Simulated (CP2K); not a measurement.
**CH6Si (methylsilane): a first try and a second**

Aim: the charge distribution of CH6Si (methylsilane) at HF-D4/3-21G (ngrids 4).

The results are computed with CP2K 2026.2.

1 further run of the same task is left out (set aside as unsound or not needed). Runs told in other sessions of the task aren't counted.

**What is known from experiment.**

Methylsilane is a symmetric rotor whose threefold axis runs along the C–Si bond. A compilation of rotational spectroscopy gives the rotational constant B, perpendicular to that axis, as 10968.96 MHz [5]. The compiled C–Si bond length is 1.867 Å [4], and the compiled electric dipole moment of the gas-phase molecule is 0.735 D [1].

The gas-phase heat of formation from the elements is listed as −8.0 kcal/mol, a compiled experimental value [3]. For breaking one Si–H bond to give CH₃SiH₂ and H, a reference work lists an enthalpy of 374.9 kJ/mol at 298 K [6]; this is an older value, and later work puts it higher. Zero-point energy, only partly offset by thermal terms, places this enthalpy roughly 20 kJ/mol below the static bond energy.

Fragmentation on ionization was studied in the gas phase by electron impact with the retarding potential difference method. The compiled appearance energies are 11.45 ± 0.05 eV for CH₄Si⁺, formed with loss of H₂, 11.80 ± 0.05 eV for CH₅Si⁺, formed with loss of H, and 14.05 ± 0.05 eV for CH₃Si⁺, formed with loss of H₂ and H [2]. Among these three channels, loss of H₂ thus opens first, 0.35 eV below loss of a hydrogen atom. These energies are onsets of ion formation, not adiabatic reaction energies.

Sources

[1] a printed reference work, on gas-phase electric dipole moments of small molecules
[2] a printed reference work, on ionization and appearance potentials of silicon compounds
[3] a printed reference work, on calculated and experimental heats of formation of molecules
[4] a printed reference work, on pi bonding and geometry of small molecules
[5] a printed reference work, on rotational energy levels of symmetric rotor molecules
[6] a printed reference work, on bond dissociation energies of polyatomic molecules

The runs below aren't set against these values.

## 1. The system as given

The species is CH6Si (8 atoms), meant as a singlet with charge 0. As SMILES, `C[SiH3]`. Geometry: relaxed at PBE0-D4/def2-TZVP.

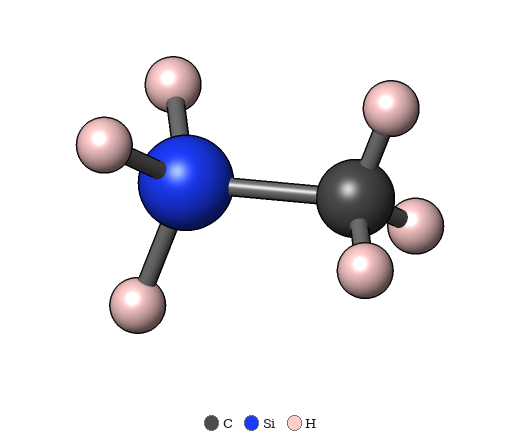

The structure, seen from a chosen angle (carbon dark grey, silicon blue, hydrogen pink).

## 2. Try one

File molecule.inp:

```
&GLOBAL
  PROJECT molecule
  RUN_TYPE ENERGY_FORCE
  PRINT_LEVEL MEDIUM
&END GLOBAL

&FORCE_EVAL
  METHOD Quickstep
  &DFT
    BASIS_SET_FILE_NAME ./3_21g.basis
    POTENTIAL_FILE_NAME POTENTIAL
    CHARGE 0
    MULTIPLICITY 1
    &QS
      METHOD GAPW
      EPS_DEFAULT 1.0E-10
    &END QS
    &MGRID
      CUTOFF 60
      REL_CUTOFF 40
      NGRIDS 4
    &END MGRID
    &POISSON
      PERIODIC NONE
      POISSON_SOLVER MULTIPOLE
    &END POISSON
    &SCF
      SCF_GUESS ATOMIC
      EPS_SCF 1.0E-07
      MAX_SCF 44
      &OT ON
        MINIMIZER DIIS
        PRECONDITIONER FULL_ALL
      &END OT
      &OUTER_SCF
        EPS_SCF 1.0E-07
        MAX_SCF 2
      &END OUTER_SCF
    &END SCF
    &XC
      &XC_FUNCTIONAL NONE
      &END XC_FUNCTIONAL
      &HF
        FRACTION 1
        &SCREENING
          EPS_SCHWARZ 1.0E-09
          SCREEN_ON_INITIAL_P F
        &END SCREENING
        &INTERACTION_POTENTIAL
          POTENTIAL_TYPE COULOMB
        &END INTERACTION_POTENTIAL
        &MEMORY
          MAX_MEMORY 1050
        &END MEMORY
      &END HF
      &VDW_POTENTIAL
        POTENTIAL_TYPE PAIR_POTENTIAL
        &PAIR_POTENTIAL
          TYPE DFTD4
          REFERENCE_FUNCTIONAL HF
        &END PAIR_POTENTIAL
      &END VDW_POTENTIAL
    &END XC
    &PRINT
      &MOMENTS
        PERIODIC F
        REFERENCE COM
        MAX_MOMENT 1
      &END MOMENTS
      &MO_CUBES
        NLUMO 5
        NHOMO -1
        WRITE_CUBE F
      &END MO_CUBES
      &HIRSHFELD OFF
      &END HIRSHFELD
      &MO_MOLDEN ON
        NDIGITS 8
        NLUMO 5
      &END MO_MOLDEN
      &EEQ_CHARGES ON
      &END EEQ_CHARGES
    &END PRINT
  &END DFT
  &SUBSYS
    &CELL
      ABC [angstrom] 9.8 9.9 10.4
      PERIODIC NONE
    &END CELL
    &COORD
      C      4.535955     5.365985     4.186905
      Si     4.879875     4.911695     5.968705
      H      3.476985     5.238755     3.951625
      H      5.112925     4.734825     3.507405
      H      4.804055     6.406965     3.993345
      H      4.092495     5.772465     6.892595
      H      6.323015     5.086235     6.287075
      H      4.514345     3.493035     6.229985
    &END COORD
    &KIND C
      BASIS_SET 3-21G
      POTENTIAL ALL
    &END KIND
    &KIND Si
      BASIS_SET 3-21G
      POTENTIAL ALL
    &END KIND
    &KIND H
      BASIS_SET 3-21G
      POTENTIAL ALL
    &END KIND
  &END SUBSYS
  # extra output
  &PRINT
    &FORCES ON
    &END FORCES
  &END PRINT
&END FORCE_EVAL
```

Launch:

```sh
OMP_NUM_THREADS=1 cp2k.psmp -i molecule.inp > molecule.out 2>&1
```

What it wrote:

```text
CP2K| version string:                                       CP2K version 2026.2
[...]
 GLOBAL| Method name                                                        CP2K
[...]
 GLOBAL| Run type                                                   ENERGY_FORCE
[...]
 DFT| Spin restricted Kohn-Sham (RKS) calculation                            RKS
 DFT| Multiplicity                                                             1
[...]
 DFT| Charge                                                                   0
[...]
 QS| Method:                                                                GAPW
[...]
 QS| Density cutoff [a.u.]:                                                 30.0
[...]
 QS| Relative density cutoff [a.u.]:                                        20.0
[...]
                             - Atoms:                                          8
[...]
                             - Spherical basis functions:                     34
[...]
 Number of electrons:                                                         26
[...]
     1 OT DIIS     0.15E+00    0.4     0.33775227      -322.0010227462 -3.22E+02
[...]
    23 OT DIIS     0.15E+00    0.0     0.00000009      -327.9689603102  7.79E-12
  *** SCF run converged in    23 steps ***
[...]
  Overlap energy of the core charge distribution:               0.00000258111165
  Self energy of the core charge distribution:               -163.23599761699512
  Core Hamiltonian energy:                                   -164.41414914038893
  Hartree energy:                                              49.89690536964027
  Exchange-correlation energy:                                  0.00000000000000
  Hartree-Fock Exchange energy:                               -27.54983638113438
  Dispersion energy:                                           -0.01455191482715
[...]
 WARNING : did not converge in ot_eigensolver
 number of iterations          299  exceeded maximum
 current gradient / target gradient   1.9579644825412348E-005  /    1.0000000000000001E-005
[...]
                     Mulliken Population Analysis
 #  Atom  Element  Kind  Atomic population                           Net charge
       1     C        1          7.064730                             -1.064730
       2     Si       2         12.975436                              1.024564
       3     H        3          0.740916                              0.259084
       4     H        3          0.771373                              0.228627
       5     H        3          0.811016                              0.188984
       6     H        3          1.199184                             -0.199184
       7     H        3          1.206997                             -0.206997
       8     H        3          1.230348                             -0.230348
 # Total charge                             26.000000                 -0.000000
[...]
  Dipole moment [Debye]
    X= -0.2261560E+00 Y=  0.1903502E+00 Z= -0.6722921E+00  Total=      0.7344089
[...]
 WARNING : did not converge in ot_eigensolver
 number of iterations          299  exceeded maximum
 current gradient / target gradient   1.9579654637409351E-005  /    1.0000000000000001E-005
[...]
 HOMO - LUMO gap [eV] :   17.415582
[...]
 ENERGY| Total FORCE_EVAL ( QS ) energy [hartree]           -327.968960310197815
 FORCES| Atomic forces [hartree/bohr]
 FORCES|   Atom     x               y               z               |f|
 FORCES|      1 -9.64748796E+00  7.79318826E-01 -4.27665431E+00   1.05816414E+01
 FORCES|      2  2.18263396E+01 -2.28232903E+01 -7.51462474E-01   3.15888648E+01
 FORCES|      3 -2.65521395E-01  6.97387537E-01 -8.64933754E-02   7.51220402E-01
 FORCES|      4  2.38864214E-01 -2.59329429E-01  6.57381699E-01   7.45961503E-01
 FORCES|      5  5.94382984E-01  4.75211466E-01 -8.74551314E-01   1.15929162E+00
 FORCES|      6 -1.61324015E+00 -9.83107512E-02 -7.92118269E-01   1.79990559E+00
 FORCES|      7  2.80987021E-01 -1.02262892E+00 -6.04366986E-01   1.22064862E+00
 FORCES|      8 -1.57257332E+00 -4.09235016E-01  6.25994731E-01   1.74135853E+00
 FORCES| Sum     9.84175098E+00 -2.26608766E+01 -6.10227030E+00
 FORCES| Total atomic force                                       2.54482434E+01
[...]
```

Run time: 4.8 s. Hardware: 1 thread of Arm Neoverse V1, shared host; peak memory 0.19 GiB.

## 3. Diagnosis

The program ended normally, but the settings are unsound, so its numbers aren't properties of the molecule.

The fault: tiny cutoff. To mend it: cutoff 280 in place of 60.

## 4. The mended input

File molecule.inp:

```
&GLOBAL
   PROJECT molecule
   RUN_TYPE ENERGY_FORCE
   PRINT_LEVEL MEDIUM
&END
&FORCE_EVAL
   METHOD QS
   &DFT
      BASIS_SET_FILE_NAME ./3_21g.basis
      POTENTIAL_FILE_NAME POTENTIAL
      &QS
         METHOD GAPW
         EPS_DEFAULT 1.0E-10
      &END
      &MGRID
         CUTOFF 280
         REL_CUTOFF 40
         NGRIDS 4
      &END
      &POISSON
         PERIODIC NONE
         POISSON_SOLVER MULTIPOLE
      &END
      &SCF
         SCF_GUESS ATOMIC
         EPS_SCF 1.0E-07
         MAX_SCF 30
         &OT
            MINIMIZER DIIS
            PRECONDITIONER FULL_ALL
         &END
         &OUTER_SCF
            EPS_SCF 1.0E-07
            MAX_SCF 8
         &END
      &END
      &XC
         &XC_FUNCTIONAL NONE
         &END
         &HF
            FRACTION 1
            &SCREENING
               EPS_SCHWARZ 1.0E-09
            &END
            &MEMORY
               MAX_MEMORY 1050
            &END
         &END
         &VDW_POTENTIAL
            POTENTIAL_TYPE PAIR_POTENTIAL
            &PAIR_POTENTIAL
               TYPE DFTD4
               REFERENCE_FUNCTIONAL HF
            &END
         &END
      &END
      &PRINT
         &MOMENTS
            PERIODIC F
            REFERENCE COM
            MAX_MOMENT 1
         &END
         &MO_CUBES
            NLUMO 5
            NHOMO -1
            WRITE_CUBE F
         &END
         &HIRSHFELD OFF
         &END
         &MO_MOLDEN ON
            NDIGITS 8
            NLUMO 5
         &END
         &EEQ_CHARGES ON
         &END
      &END
   &END
   &SUBSYS
      &CELL
         ABC 9.8 9.9 10.4
         PERIODIC NONE
      &END
      &COORD
         C      4.535955     5.365985     4.186905
         Si     4.879875     4.911695     5.968705
         H      3.476985     5.238755     3.951625
         H      5.112925     4.734825     3.507405
         H      4.804055     6.406965     3.993345
         H      4.092495     5.772465     6.892595
         H      6.323015     5.086235     6.287075
         H      4.514345     3.493035     6.229985
      &END
      &KIND C
         BASIS_SET 3-21G
         POTENTIAL ALL
      &END
      &KIND Si
         BASIS_SET 3-21G
         POTENTIAL ALL
      &END
      &KIND H
         BASIS_SET 3-21G
         POTENTIAL ALL
      &END
   &END
   &PRINT
      &FORCES ON
      &END
   &END
&END
```

Launch:

```sh
OMP_NUM_THREADS=1 cp2k.psmp -i molecule.inp -o molecule.out
```

What it wrote, shortened:

```text
CP2K| version string:                                       CP2K version 2026.2
[...]
 GLOBAL| Method name                                                        CP2K
[...]
 GLOBAL| Run type                                                   ENERGY_FORCE
[...]
 DFT| Spin restricted Kohn-Sham (RKS) calculation                            RKS
 DFT| Multiplicity                                                             1
[...]
 DFT| Charge                                                                   0
[...]
 QS| Method:                                                                GAPW
[...]
 QS| Density cutoff [a.u.]:                                                140.0
[...]
 QS| Relative density cutoff [a.u.]:                                        20.0
[...]
                             - Atoms:                                          8
[...]
                             - Spherical basis functions:                     34
[...]
 Number of electrons:                                                         26
[...]
     1 OT DIIS     0.15E+00    0.6     0.34282587      -322.5445015854 -3.23E+02
[...]
    23 OT DIIS     0.15E+00    0.2     0.00000006      -328.5409345495 -1.00E-11
  *** SCF run converged in    23 steps ***
[...]
  Overlap energy of the core charge distribution:               0.00000258111165
  Self energy of the core charge distribution:               -163.23599761699512
  Core Hamiltonian energy:                                   -164.54241272943116
  Hartree energy:                                              49.08525511229163
  Exchange-correlation energy:                                  0.00000000000000
  Hartree-Fock Exchange energy:                               -27.59509798870204
  Dispersion energy:                                           -0.01455191482715
[...]
                     Mulliken Population Analysis
 #  Atom  Element  Kind  Atomic population                           Net charge
       1     C        1          7.065027                             -1.065027
       2     Si       2         13.010493                              0.989507
       3     H        3          0.774658                              0.225342
[...]
  Dipole moment [Debye]
    X= -0.1281447E+00 Y=  0.1698293E+00 Z= -0.6706172E+00  Total=      0.7035556
[...]
 HOMO - LUMO gap [eV] :   17.244367
[...]
 ENERGY| Total FORCE_EVAL ( QS ) energy [hartree]           -328.540934549515725
[...]
```

Wall time 8.4 s (1 thread of Arm Neoverse V1, shared host); peak memory 0.5 GiB.

Atomic charges (e):

| atom | Mulliken |
| --- | --- |
| C1 | -1.065 |
| Si2 | +0.990 |
| H3 | +0.225 |
| H4 | +0.225 |
| H5 | +0.225 |
| H6 | -0.200 |
| H7 | -0.200 |
| H8 | -0.200 |

## 5. What came out

Level: HF-D4/3-21G (ngrids 4).

| quantity | value |
| --- | --- |
| total energy | -328.54093 Eh |
| dipole moment | 0.70 D |
| HOMO energy | -12.40 eV |
| LUMO energy | 4.85 eV |
| HOMO–LUMO gap | 17.24 eV |
| dispersion energy | -38.21 kJ/mol |
| largest force on an atom | 0.996 eV/Å |

**Reading.** The first attempt's energy was +15.564 eV off this one. The largest force is 1.00 eV/Å: the shape isn't a stationary point for this species at this level.
